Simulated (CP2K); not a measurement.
# PBE0/TZV2P-MOLOPT-PBE0-GTH (core potential) run of GeCl2 (SMILES Cl[Ge]Cl)

What is the vertical ionisation energy of GeCl2 at PBE0/TZV2P-MOLOPT-PBE0-GTH (core potential)? 

Program for the calculation: CP2K 2026.2.

1 further run of the same task is left out (set aside as unsound or not needed).

**What is known from experiment.**

The values below come from reference works and concern the single bent molecule, in the gas except where a matrix is named.

Gas electron diffraction gives a Ge–Cl bond length of 2.183 Å and a Cl–Ge–Cl angle of 100.3° [2]. Both are thermal averages. Vibrational averaging makes the diffraction distance longer than the equilibrium distance r_e, by roughly 0.01 Å here, so it does not allow a direct test of r_e at the level of thousandths of an ångström.

For the ¹A₁ ground state in the gas, the symmetric stretch ν₁ is 391 cm⁻¹ and the bend ν₂ is 159 cm⁻¹ [3]. Raman spectra of the molecule isolated in solid N₂ at 5 K give ν₁ = 390 cm⁻¹ and ν₃ = 362 cm⁻¹ [4]. The ν₃ value thus belongs to a molecule perturbed by its host and is a looser guide to the free one.

The origin T₀₀ of the transition from ¹A₁ to the triplet ³B₁ lies at 22315.0 cm⁻¹ [3]. It connects vibrational ground levels, so its counterpart is an adiabatic singlet–triplet separation with zero-point energies included, not a vertical excitation.

The enthalpy of formation of the gas from the elements at 298 K is −171 ± 5 kJ/mol [1], which allows a check on energies only to within that margin.

Sources

[1] a printed reference work, on enthalpies of formation of free radicals
[2] a printed reference work, on gas-phase molecular structures, bond lengths and angles
[3] a printed reference work, on spectroscopy of triatomic heavy carbene analogs
[4] a printed reference work, on Raman vibrational frequencies of matrix-isolated small molecules

The runs below aren't set against these values.

## Step 1: The molecule

GeCl2 has 3 atoms, charge 0, and is taken as a singlet. SMILES: `Cl[Ge]Cl`. Geometry: relaxed at PBE0-D4/def2-TZVP.

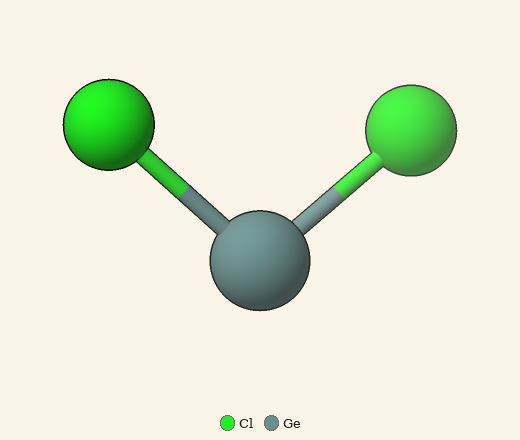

Viewed from a chosen angle; chlorine green, germanium teal.

## Step 2: The energy at PBE0/TZV2P-MOLOPT-PBE0-GTH (core potential)

Input file molecule.xyz:

```xyz
3

Cl    -0.065420    -1.681680     0.422740
Ge    -0.421210     0.067170    -0.832020
Cl     0.486630     1.614500     0.409270
```

Input file job.inp:

```
&GLOBAL
   PROJECT job
   RUN_TYPE ENERGY
   PRINT_LEVEL MEDIUM
&END GLOBAL
&FORCE_EVAL
   METHOD Quickstep
   &DFT
      BASIS_SET_FILE_NAME BASIS_MOLOPT_UZH
      BASIS_SET_FILE_NAME BASIS_ADMM_UZH
      POTENTIAL_FILE_NAME POTENTIAL_UZH
      &QS
         METHOD GPW
         EPS_DEFAULT 1.0E-10
      &END QS
      &MGRID
         CUTOFF 400
         REL_CUTOFF 50
         NGRIDS 4
      &END MGRID
      &POISSON
         PERIODIC NONE
         POISSON_SOLVER MULTIPOLE
      &END POISSON
      &SCF
         SCF_GUESS ATOMIC
         EPS_SCF 1.0E-06
         MAX_SCF 100
         ADDED_MOS 5
         &DIAGONALIZATION
            ALGORITHM STANDARD
         &END DIAGONALIZATION
         &MIXING
            METHOD DIRECT_P_MIXING
            ALPHA 0.4
         &END MIXING
      &END SCF
      &XC
         &XC_FUNCTIONAL
            &PBE
               SCALE_X 0.75
               SCALE_C 1.0
            &END PBE
         &END XC_FUNCTIONAL
         &HF
            FRACTION 0.25
            &SCREENING
               EPS_SCHWARZ 1.0E-09
            &END SCREENING
            &MEMORY
               MAX_MEMORY 1050
            &END MEMORY
         &END HF
      &END XC
      &AUXILIARY_DENSITY_MATRIX_METHOD
         ADMM_TYPE ADMMS
         EXCH_CORRECTION_FUNC PBEX
      &END AUXILIARY_DENSITY_MATRIX_METHOD
      &PRINT
         &MOMENTS
            PERIODIC F
            REFERENCE COM
            MAX_MOMENT 1
         &END MOMENTS
         &MO ON
            ENERGIES T
            OCCUPATION_NUMBERS T
            NDIGITS 6
            &EACH
               QS_SCF 0
            &END EACH
            ADD_LAST NUMERIC
         &END MO
         &HIRSHFELD OFF
         &END HIRSHFELD
      &END PRINT
   &END DFT
   &SUBSYS
      &CELL
         ABC 7.9 10.3 8.3
         PERIODIC NONE
      &END CELL
      &TOPOLOGY
         COORD_FILE_NAME molecule.xyz
         COORD_FILE_FORMAT XYZ
         &CENTER_COORDINATES
         &END CENTER_COORDINATES
      &END TOPOLOGY
      &KIND Cl
         BASIS_SET ORB TZV2P-MOLOPT-PBE0-GTH-q7
         BASIS_SET AUX_FIT admm-tzp-q7
         POTENTIAL GTH-PBE0-q7
      &END KIND
      &KIND Ge
         BASIS_SET ORB TZV2P-MOLOPT-PBE0-GTH-q4
         BASIS_SET AUX_FIT admm-tzp-q4
         POTENTIAL GTH-PBE0-q4
      &END KIND
   &END SUBSYS
&END FORCE_EVAL
```

Command:

```
$ OMP_NUM_THREADS=1 cp2k.psmp job.inp > job.out
```

Output:

```text
CP2K| version string:                                       CP2K version 2026.2
[...]
 GLOBAL| Method name                                                        CP2K
[...]
 GLOBAL| Run type                                                         ENERGY
[...]
 DFT| Spin restricted Kohn-Sham (RKS) calculation                            RKS
 DFT| Multiplicity                                                             1
[...]
 DFT| Charge                                                                   0
[...]
 FUNCTIONAL| PBE:
 QS| Method:                                                                 GPW
[...]
 QS| Density cutoff [a.u.]:                                                200.0
[...]
 QS| Relative density cutoff [a.u.]:                                        25.0
[...]
                             - Atoms:                                          3
[...]
                             - Spherical basis functions:                     87
[...]
 Number of electrons:                                                         18
[...]
     1 P_Mix/Diag. 0.40E+00    8.0     1.46158045       -32.7335098238 -3.27E+01
[...]
    15 DIIS/Diag.  0.40E-06    4.3     0.00000072       -33.9589128862 -3.23E-12
  *** SCF run converged in    15 steps ***
[...]
  Overlap energy of the core charge distribution:               0.00000001300213
  Self energy of the core charge distribution:                -75.41282780463291
  Core Hamiltonian energy:                                     17.26776959980148
  Hartree energy:                                              31.11072423911999
  Exchange-correlation energy:                                 -5.34994619160280
  Hartree-Fock Exchange energy:                                -1.57463274190602
  Total energy:                                               -33.95891288621811
[...]
                     Mulliken Population Analysis
 #  Atom  Element  Kind  Atomic population                           Net charge
       1     Cl       1          7.319799                             -0.319799
       2     Ge       2          3.359863                              0.640137
       3     Cl       1          7.320338                             -0.320338
 # Total charge                             18.000000                 -0.000000
[...]
  Dipole moment [Debye]
    X= -0.9914342E+00 Y=  0.1581287E+00 Z= -0.1944095E+01  Total=      2.1880250
 ENERGY| Total FORCE_EVAL ( QS ) energy [hartree]            -33.958912886218108
[...]
```

It took 88 s on 1 thread of Intel Xeon at 2.70GHz, shared host; peak memory 0.69 GiB.

## Step 3: The doublet cation at the same level

Input file qs.inp:

```
&GLOBAL
  PROJECT_NAME qs
  RUN_TYPE ENERGY
  PRINT_LEVEL MEDIUM
&END GLOBAL

&FORCE_EVAL
  METHOD Quickstep
  &DFT
    BASIS_SET_FILE_NAME BASIS_MOLOPT_UZH
    BASIS_SET_FILE_NAME BASIS_ADMM_UZH
    POTENTIAL_FILE_NAME POTENTIAL_UZH
    CHARGE 1
    MULTIPLICITY 2
    SPIN_POLARIZED T
    # Quickstep
    &QS
      METHOD GPW
      EPS_DEFAULT 1.0E-10
    &END QS
    &MGRID
      CUTOFF 400
      REL_CUTOFF 50
      NGRIDS 4
    &END MGRID
    # isolated system
    &POISSON
      PERIODIC NONE
      POISSON_SOLVER MULTIPOLE
    &END POISSON
    &SCF
      SCF_GUESS ATOMIC
      EPS_SCF 1.0E-06
      MAX_SCF 60
      ADDED_MOS 3
      &DIAGONALIZATION
        ALGORITHM STANDARD
      &END DIAGONALIZATION
      &MIXING
        METHOD DIRECT_P_MIXING
        ALPHA 0.4
      &END MIXING
    &END SCF
    # functional
    &XC
      &XC_FUNCTIONAL
        &PBE
          SCALE_X 0.75
          SCALE_C 1.0
        &END PBE
      &END XC_FUNCTIONAL
      # exact exchange
      &HF
        FRACTION 0.25
        &SCREENING
          EPS_SCHWARZ 1.0E-09
          SCREEN_ON_INITIAL_P F
        &END SCREENING
        &INTERACTION_POTENTIAL
          POTENTIAL_TYPE COULOMB
        &END INTERACTION_POTENTIAL
        &MEMORY
          MAX_MEMORY 1050
        &END MEMORY
      &END HF
    &END XC
    &AUXILIARY_DENSITY_MATRIX_METHOD
      ADMM_TYPE ADMMS
      EXCH_CORRECTION_FUNC PBEX
    &END AUXILIARY_DENSITY_MATRIX_METHOD
    # extra output
    &PRINT
      &MOMENTS
        PERIODIC F
        REFERENCE COM
        MAX_MOMENT 1
      &END MOMENTS
      &MO ON
        ENERGIES T
        OCCUPATION_NUMBERS T
        NDIGITS 6
        &EACH
          QS_SCF 0
        &END EACH
        ADD_LAST NUMERIC
      &END MO
      &HIRSHFELD OFF
      &END HIRSHFELD
    &END PRINT
  &END DFT
  # structure
  &SUBSYS
    &CELL
      ABC [angstrom] 7.9 10.3 8.3
      PERIODIC NONE
    &END CELL
    &COORD
      Cl    -0.065420    -1.681680     0.422740
      Ge    -0.421210     0.067170    -0.832020
      Cl     0.486630     1.614500     0.409270
    &END COORD
    &TOPOLOGY
      &CENTER_COORDINATES
      &END CENTER_COORDINATES
    &END TOPOLOGY
    &KIND Cl
      BASIS_SET ORB TZV2P-MOLOPT-PBE0-GTH-q7
      BASIS_SET AUX_FIT admm-tzp-q7
      POTENTIAL GTH-PBE0-q7
    &END KIND
    &KIND Ge
      BASIS_SET ORB TZV2P-MOLOPT-PBE0-GTH-q4
      BASIS_SET AUX_FIT admm-tzp-q4
      POTENTIAL GTH-PBE0-q4
    &END KIND
  &END SUBSYS
&END FORCE_EVAL
```

Command:

```
$ OMP_NUM_THREADS=1 cp2k.psmp qs.inp > qs.out
```

Output:

```text
CP2K| version string:                                       CP2K version 2026.2
[...]
 GLOBAL| Method name                                                        CP2K
[...]
 GLOBAL| Run type                                                         ENERGY
[...]
 DFT| Spin unrestricted (spin-polarized) Kohn-Sham calculation               UKS
 DFT| Multiplicity                                                             2
[...]
 DFT| Charge                                                                   1
[...]
 FUNCTIONAL| PBE:
 QS| Method:                                                                 GPW
[...]
 QS| Density cutoff [a.u.]:                                                200.0
[...]
 QS| Relative density cutoff [a.u.]:                                        25.0
[...]
                             - Atoms:                                          3
[...]
                             - Spherical basis functions:                     87
[...]
 Number of electrons:                                                          9
[...]
     1 P_Mix/Diag. 0.40E+00    7.9     0.73672135       -32.2670651133 -3.23E+01
[...]
    33 DIIS/Diag.  0.22E-06    6.5     0.00000031       -33.5790046720 -2.59E-12
  *** SCF run converged in    33 steps ***
[...]
  Overlap energy of the core charge distribution:               0.00000001300213
  Self energy of the core charge distribution:                -75.41282780463291
  Core Hamiltonian energy:                                     16.90596313752300
  Hartree energy:                                              31.53096631911147
  Exchange-correlation energy:                                 -5.10592805212788
  Hartree-Fock Exchange energy:                                -1.49717828491184
  Total energy:                                               -33.57900467203604
[...]
  Ideal and single determinant S**2 :                    0.750000       0.762127
[...]
                     Mulliken Population Analysis
 #  Atom  Element  Kind  Atomic population (alpha,beta) Net charge  Spin moment
       1     Cl       1         3.660640     3.341350    -0.001990     0.319290
       2     Ge       2         1.678366     1.315138     1.006497     0.363228
       3     Cl       1         3.660994     3.343512    -0.004506     0.317482
 # Total charge and spin        9.000000     8.000000     1.000000     1.000000
[...]
  Dipole moment [Debye]
    X= -0.9960581E+00 Y=  0.1494128E+00 Z= -0.1948112E+01  Total=      2.1930796
 ENERGY| Total FORCE_EVAL ( QS ) energy [hartree]            -33.579004672036042
[...]
```

It took 3.9 min on 1 thread of Intel Xeon at 2.70GHz, shared host; peak memory 0.89 GiB.

## Step 4: Summary of results

Level: PBE0/TZV2P-MOLOPT-PBE0-GTH (core potential).

| quantity | value |
| --- | --- |
| singlet GeCl2: total energy | -33.95891 Eh |
| singlet GeCl2: dipole moment | 2.19 D |
| singlet GeCl2: HOMO energy | -8.12 eV |
| singlet GeCl2: LUMO energy | -3.02 eV |
| singlet GeCl2: HOMO–LUMO gap | 5.11 eV |
| doublet cation: total energy | -33.57900 Eh |
| doublet cation: HOMO energy (highest over α and β) | -15.05 eV |
| doublet cation: LUMO energy (lowest over α and β) | -12.51 eV |
| doublet cation: ⟨S²⟩ | 0.762 |
| vertical ionisation energy (to the doublet cation) | 10.338 eV |

In words: The vertical ionisation energy comes to 10.34 eV (238 kcal/mol). The negative HOMO energy of the first species, 8.12 eV, lies 2.22 eV below that difference.
